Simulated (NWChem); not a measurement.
**KF (SMILES [F][K]): levels of theory compared**

Aim: a comparison of 6 runs (HF/def2-TZVPP, B3LYP/6-31G*, B3LYP/def2-TZVPP, M06-L/def2-TZVPP, SVWN5/def2-TZVPP, revPBE/def2-TZVPP) of KF. 

Program for the calculation: NWChem 7.3.0.

**What is known from experiment.**

Gaseous potassium fluoride: measured values for comparison with calculation

These values describe the free diatomic molecule KF, not the rock-salt solid, and all come from reference works.

The equilibrium bond length is 217.2 pm [3]. As an Re value, it can be set directly against the minimum of a computed potential curve.

The electric dipole moment is given as 28.68 × 10⁻³⁰ C m [3] and as 8.60 D [4]. The two are the same to the precision quoted, and they test how well a calculation describes charge transfer and polarisation of the ions.

The stretching frequency is 426.0 cm⁻¹ [3]. The source calls it a fundamental, but it is probably the harmonic constant ωe, which is the value to set against a harmonic calculation. The fundamental of this molecule lies lower than ωe by roughly 5 cm⁻¹.

For dissociation into neutral gaseous atoms, the bond energy at 298 K is 118.1 kcal/mol [1], a figure also given simply as the K–F bond energy [2]. A De of 490 kJ/mol, again to neutral atoms, lies about 4 kJ/mol lower after conversion [3]. A computed energy for separation into K⁺ and F⁻ is a different quantity.

The enthalpy of formation of the gas from the elements at 298.15 K is −77.2 kcal/mol [5]. This is an old compiled value, better suited to a consistency check than to a fine test of a thermochemical method.

Sources

[1] a printed reference work, on bond dissociation energies of gaseous molecules
[2] a printed reference work, on lone pairs, electronegativity and diatomic bond energies
[3] a printed reference work, on ionic bonding in gas-phase alkali halide molecules
[4] a printed reference work, on bond lengths and dipole moments of small molecules
[5] a printed reference work, on thermodynamic tables of gaseous halides and elements

The runs below aren't set against these values.

### Step 1. The molecule

KF has 2 atoms, charge 0, and is taken as a singlet. SMILES: `[F][K]`. The shape is that of a PBE0-D4/def2-TZVP optimisation.

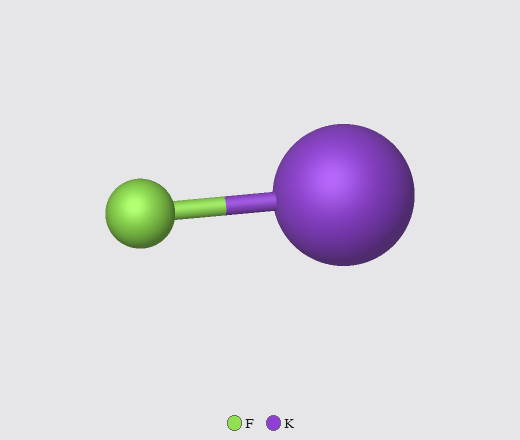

The structure, seen from a chosen angle (fluorine green, potassium purple).

### Step 2. Energy and forces at HF/def2-TZVPP (run 1)

fk.nw reads:

```
start fk
title "FK gradient"
memory 2200 mb

geometry units angstrom noautosym nocenter noautoz
  F        0.946100      -0.362400       0.470400
  K       -0.916600       0.302200      -0.466300
end

basis spherical bse
  F library def2-TZVPP
  K library def2-TZVPP
end

scf
  nopen 0
  rhf
  thresh 1e-08
  maxiter 80
  noprint "final vectors analysis"
end

task scf gradient
```

Started as:

```
$ nwchem fk.nw > fk.out
```

The log of the run:

```text
[...]
  functions       =    64
[...]
  wavefunction    = RHF
[...]
         Total SCF energy =   -698.673442687782
      One-electron energy =  -1049.057266652085
      Two-electron energy =    309.032813042375
 Nuclear repulsion energy =     41.351010921927
        Time for solution =      8.7s
[...]
                         RHF ENERGY GRADIENTS
    atom               coordinates                        gradient
                 x          y          z           x          y          z
   1 F       1.787870  -0.684837   0.888927   -0.005026   0.001793  -0.002528
   2 K      -1.732123   0.571075  -0.881179    0.005026  -0.001793   0.002528
[...]
```

Wall time 12 s (1 thread of Intel Xeon Platinum 8488C (Sapphire Rapids), shared host); peak memory 0.1 GiB.

### Step 3. Energy and forces at B3LYP/6-31G(d) (spherical functions) (run 2)

mol.xyz reads:

```xyz
2
FK
F      0.946100    -0.362400     0.470400
K     -0.916600     0.302200    -0.466300
```

run.py reads:

```python
from ase.io import read
from ase.calculators.nwchem import NWChem

mol = read('mol.xyz')

calc = NWChem(
    label='mol',
    theory='dft',
    memory='2200 mb',
    basis='6-31G*',
    basispar='spherical bse',
    dft={'xc': 'b3lyp', 'mult': '1', 'grid': 'xfine', 'convergence': 'energy 1e-08', 'iterations': '100', 'mulliken': None},
)
mol.calc = calc

forces = mol.get_forces()
print("Total energy (eV):", round(mol.get_potential_energy(), 6))
print("forces (eV/A):")
for s, f in zip(mol.symbols, forces):
    print(f"{s:2s} {f[0]:10.5f} {f[1]:10.5f} {f[2]:10.5f}")
print("dipole (e A):", mol.get_dipole_moment().round(4))
```

Started as:

```
$ export ASE_NWCHEM_COMMAND="nwchem PREFIX.nwi > PREFIX.nwo"
$ python run.py
```

The log of the run:

```text
Total energy (eV): -19041.955993
forces (eV/A):
F    -0.67872    0.24215   -0.34129
K     0.67872   -0.24215    0.34129
dipole (e A): [-1.3712  0.4893 -0.6896]
```

The calculator wrote mol.nwi:

```
title "mol"

permanent_dir mol

scratch_dir mol

start mol

geometry units angstrom nocenter noautosym noautoz
  F  9.4610000000000005e-01 -3.6240000000000000e-01 4.7039999999999998e-01
  K  -9.1659999999999997e-01 3.0220000000000002e-01 -4.6629999999999999e-01
end

memory 2200 mb

basis spherical bse noprint
   * library 6-31G*
end

dft
  xc b3lyp
  mult 1
  grid xfine
  convergence energy 1e-08
  iterations 100
  mulliken
end

task dft gradient
```

mol.nwo (excerpt; [...] marks lines left out):

```text
[...]
  Singularity in Pulay matrix. Error and Fock matrices removed.
  Singularity in Pulay matrix. Error and Fock matrices removed.
  Singularity in Pulay matrix. Error and Fock matrices removed.
[... 7 lines left out ...]
         Total DFT energy =     -699.778981338285
[...]
  wavefunction    = closed shell
                         DFT ENERGY GRADIENTS
    atom               coordinates                        gradient
                 x          y          z           x          y          z
   1 F       1.787870  -0.684837   0.888927    0.013199  -0.004709   0.006637
   2 K      -1.732123   0.571075  -0.881179   -0.013199   0.004709  -0.006637
[...]
```

It took 40 s on 1 thread of Intel Xeon Platinum 8488C (Sapphire Rapids), shared host; peak memory 0.11 GiB.

Runs 3 to 4 aren't shown in full; the table further down has their settings and results.

### Step 4. Energy and gradient at SVWN5/def2-TZVPP (run 5)

run.py reads:

```python
from ase import Atoms
from ase.calculators.nwchem import NWChem

molecule = Atoms(['F', 'K'], positions=[
    [0.946100, -0.362400, 0.470400],
    [-0.916600, 0.302200, -0.466300],
])

calc = NWChem(
    label='fk',
    theory='dft',
    memory='2200 mb',
    basis='def2-TZVPP',
    basispar='spherical bse',
    dft={'xc': 'slater vwn_5', 'mult': '1', 'grid': 'xfine', 'convergence': 'energy 1e-08', 'iterations': '100', 'mulliken': None},
)
molecule.calc = calc

forces = molecule.get_forces()
print("Total energy (eV):", round(molecule.get_potential_energy(), 6))
print("forces (eV/A):")
for s, f in zip(molecule.symbols, forces):
    print(f"{s:2s} {f[0]:10.5f} {f[1]:10.5f} {f[2]:10.5f}")
print("dipole (e A):", molecule.get_dipole_moment().round(4))
```

Started as:

```
$ export ASE_NWCHEM_COMMAND="nwchem PREFIX.nwi > PREFIX.nwo"
$ python run.py
```

The log of the run:

```text
Total energy (eV): -18979.837774
forces (eV/A):
F    -0.27716    0.09888   -0.13935
K     0.27716   -0.09888    0.13935
dipole (e A): [-1.4587  0.5205 -0.7335]
```

The calculator wrote fk.nwi:

```
title "fk"

permanent_dir fk

scratch_dir fk

start fk

geometry units angstrom nocenter noautosym noautoz
  F  9.4610000000000005e-01 -3.6240000000000000e-01 4.7039999999999998e-01
  K  -9.1659999999999997e-01 3.0220000000000002e-01 -4.6629999999999999e-01
end

memory 2200 mb

basis spherical bse noprint
   * library def2-TZVPP
end

dft
  xc slater vwn_5
  mult 1
  grid xfine
  convergence energy 1e-08
  iterations 100
  mulliken
end

task dft gradient
```

fk.nwo (excerpt; [...] marks lines left out):

```text
[...]
         Total DFT energy =     -697.496178876825
[...]
  wavefunction    = closed shell
                         DFT ENERGY GRADIENTS
    atom               coordinates                        gradient
                 x          y          z           x          y          z
   1 F       1.787870  -0.684837   0.888927    0.005390  -0.001923   0.002710
   2 K      -1.732123   0.571075  -0.881179   -0.005390   0.001923  -0.002710
[...]
```

Wall time 11 s (1 thread of Intel Xeon Platinum 8488C (Sapphire Rapids), shared host); peak memory 0.12 GiB.

### Step 5. Energy and forces at revPBE/def2-TZVPP (run 6)

calc.nw reads:

```
start calc
title "FK"
memory 2200 mb

geometry noautosym nocenter noautoz
F     0.946100   -0.362400    0.470400
K    -0.916600    0.302200   -0.466300
end

basis spherical bse
* library def2-TZVPP
end

dft
xc revpbe cpbe96
grid xfine
convergence energy 1e-08
maxiter 100
mulliken
end

task dft gradient
```

Started as:

```
$ nwchem calc.nw > calc.out
```

The log of the run:

```text
[...]
          Wavefunction type:  closed shell.
          No. of atoms     :     2
          No. of electrons :    28
[...]
          Charge           :     0
          Spin multiplicity:     1
[...]
          AO basis - number of functions:    64
[...]
              XC Information
              --------------
                        RevPBE Exchange Functional  1.000
            Perdew 1991 LDA Correlation Functional  1.000 local
           PerdewBurkeErnz. Correlation Functional  1.000 non-local
[...]
 d= 0,ls=0.0,diis     1   -699.5970734430 -7.41D+02  6.46D-02  1.17D+00     1.1
[...]
 d= 0,ls=0.0,diis    11   -699.7221499703 -3.47D-09  2.25D-07  3.79D-10     8.9
         Total DFT energy =     -699.722149970338
      One electron energy =    -1048.764285780830
           Coulomb energy =      351.584310772570
    Exchange-Corr. energy =      -43.893185884005
 Nuclear repulsion energy =       41.351010921927
[...]
      Total Density - Mulliken Population Analysis
     ---------------------------------------------
    Atom       Charge   Shell Charges
 -----------   ------   -------------------------------------------------------
    1 F    9     9.69   0.77  1.20  0.62  0.93  0.46  2.27  2.05  1.39  0.00  0.00  0.00
    2 K   19    18.31   2.00  2.00  1.19  0.80  0.06 -0.02  5.98  4.61  1.39  0.09  0.02  0.10  0.08
[...]
  wavefunction    = closed shell
                         DFT ENERGY GRADIENTS
    atom               coordinates                        gradient
                 x          y          z           x          y          z
   1 F       1.787870  -0.684837   0.888927   -0.004006   0.001429  -0.002015
   2 K      -1.732123   0.571075  -0.881179    0.004006  -0.001429   0.002015
[...]
```

Wall time 12 s (1 thread of Intel Xeon Platinum 8488C (Sapphire Rapids), shared host); peak memory 0.12 GiB.

### Step 6. Overview of the runs

```tsv
run	level	iteration cap	module	energy (Eh)	dipole moment (D)	largest force (eV/Å)	wall time
1	HF/def2-TZVPP	80	scf	-698.673443	9.02	0.304	12 s
2	B3LYP/6-31G* (spherical functions)	100	dft	-699.778981	7.74	0.797	40 s
3	B3LYP/def2-TZVPP	100	dft	-699.874024	8.48	0.118	14 s
4	M06-L/def2-TZVPP	100	dft	-699.832830	8.57	0.100	17 s
5	SVWN5/def2-TZVPP	100	dft	-697.496179	8.23	0.326	11 s
6	revPBE/def2-TZVPP	100	dft	-699.722150	8.18	0.242	12 s
```

### Step 7. Results

| quantity | value |
| --- | --- |
| run 6: total energy | -699.72215 Eh |
| run 6: dipole moment | 8.18 D |
| run 6: HOMO energy | -4.47 eV |
| run 6: LUMO energy | -1.65 eV |
| run 6: HOMO–LUMO gap | 2.83 eV |
| run 6: largest force on an atom | 0.242 eV/Å |

**Reading.** The dipole moment (its size) runs from 7.74 D (B3LYP/6-31G*) to 9.02 D (HF/def2-TZVPP). The two ends differ in method and basis. Over runs 2, 3, 4, 5, 6 the HOMO–LUMO gap runs from 2.83 eV (revPBE/def2-TZVPP) to 4.73 eV (B3LYP/def2-TZVPP). Totals of different functionals can't be ranked against each other. All runs together took 1.8 min, the longest 40 s.
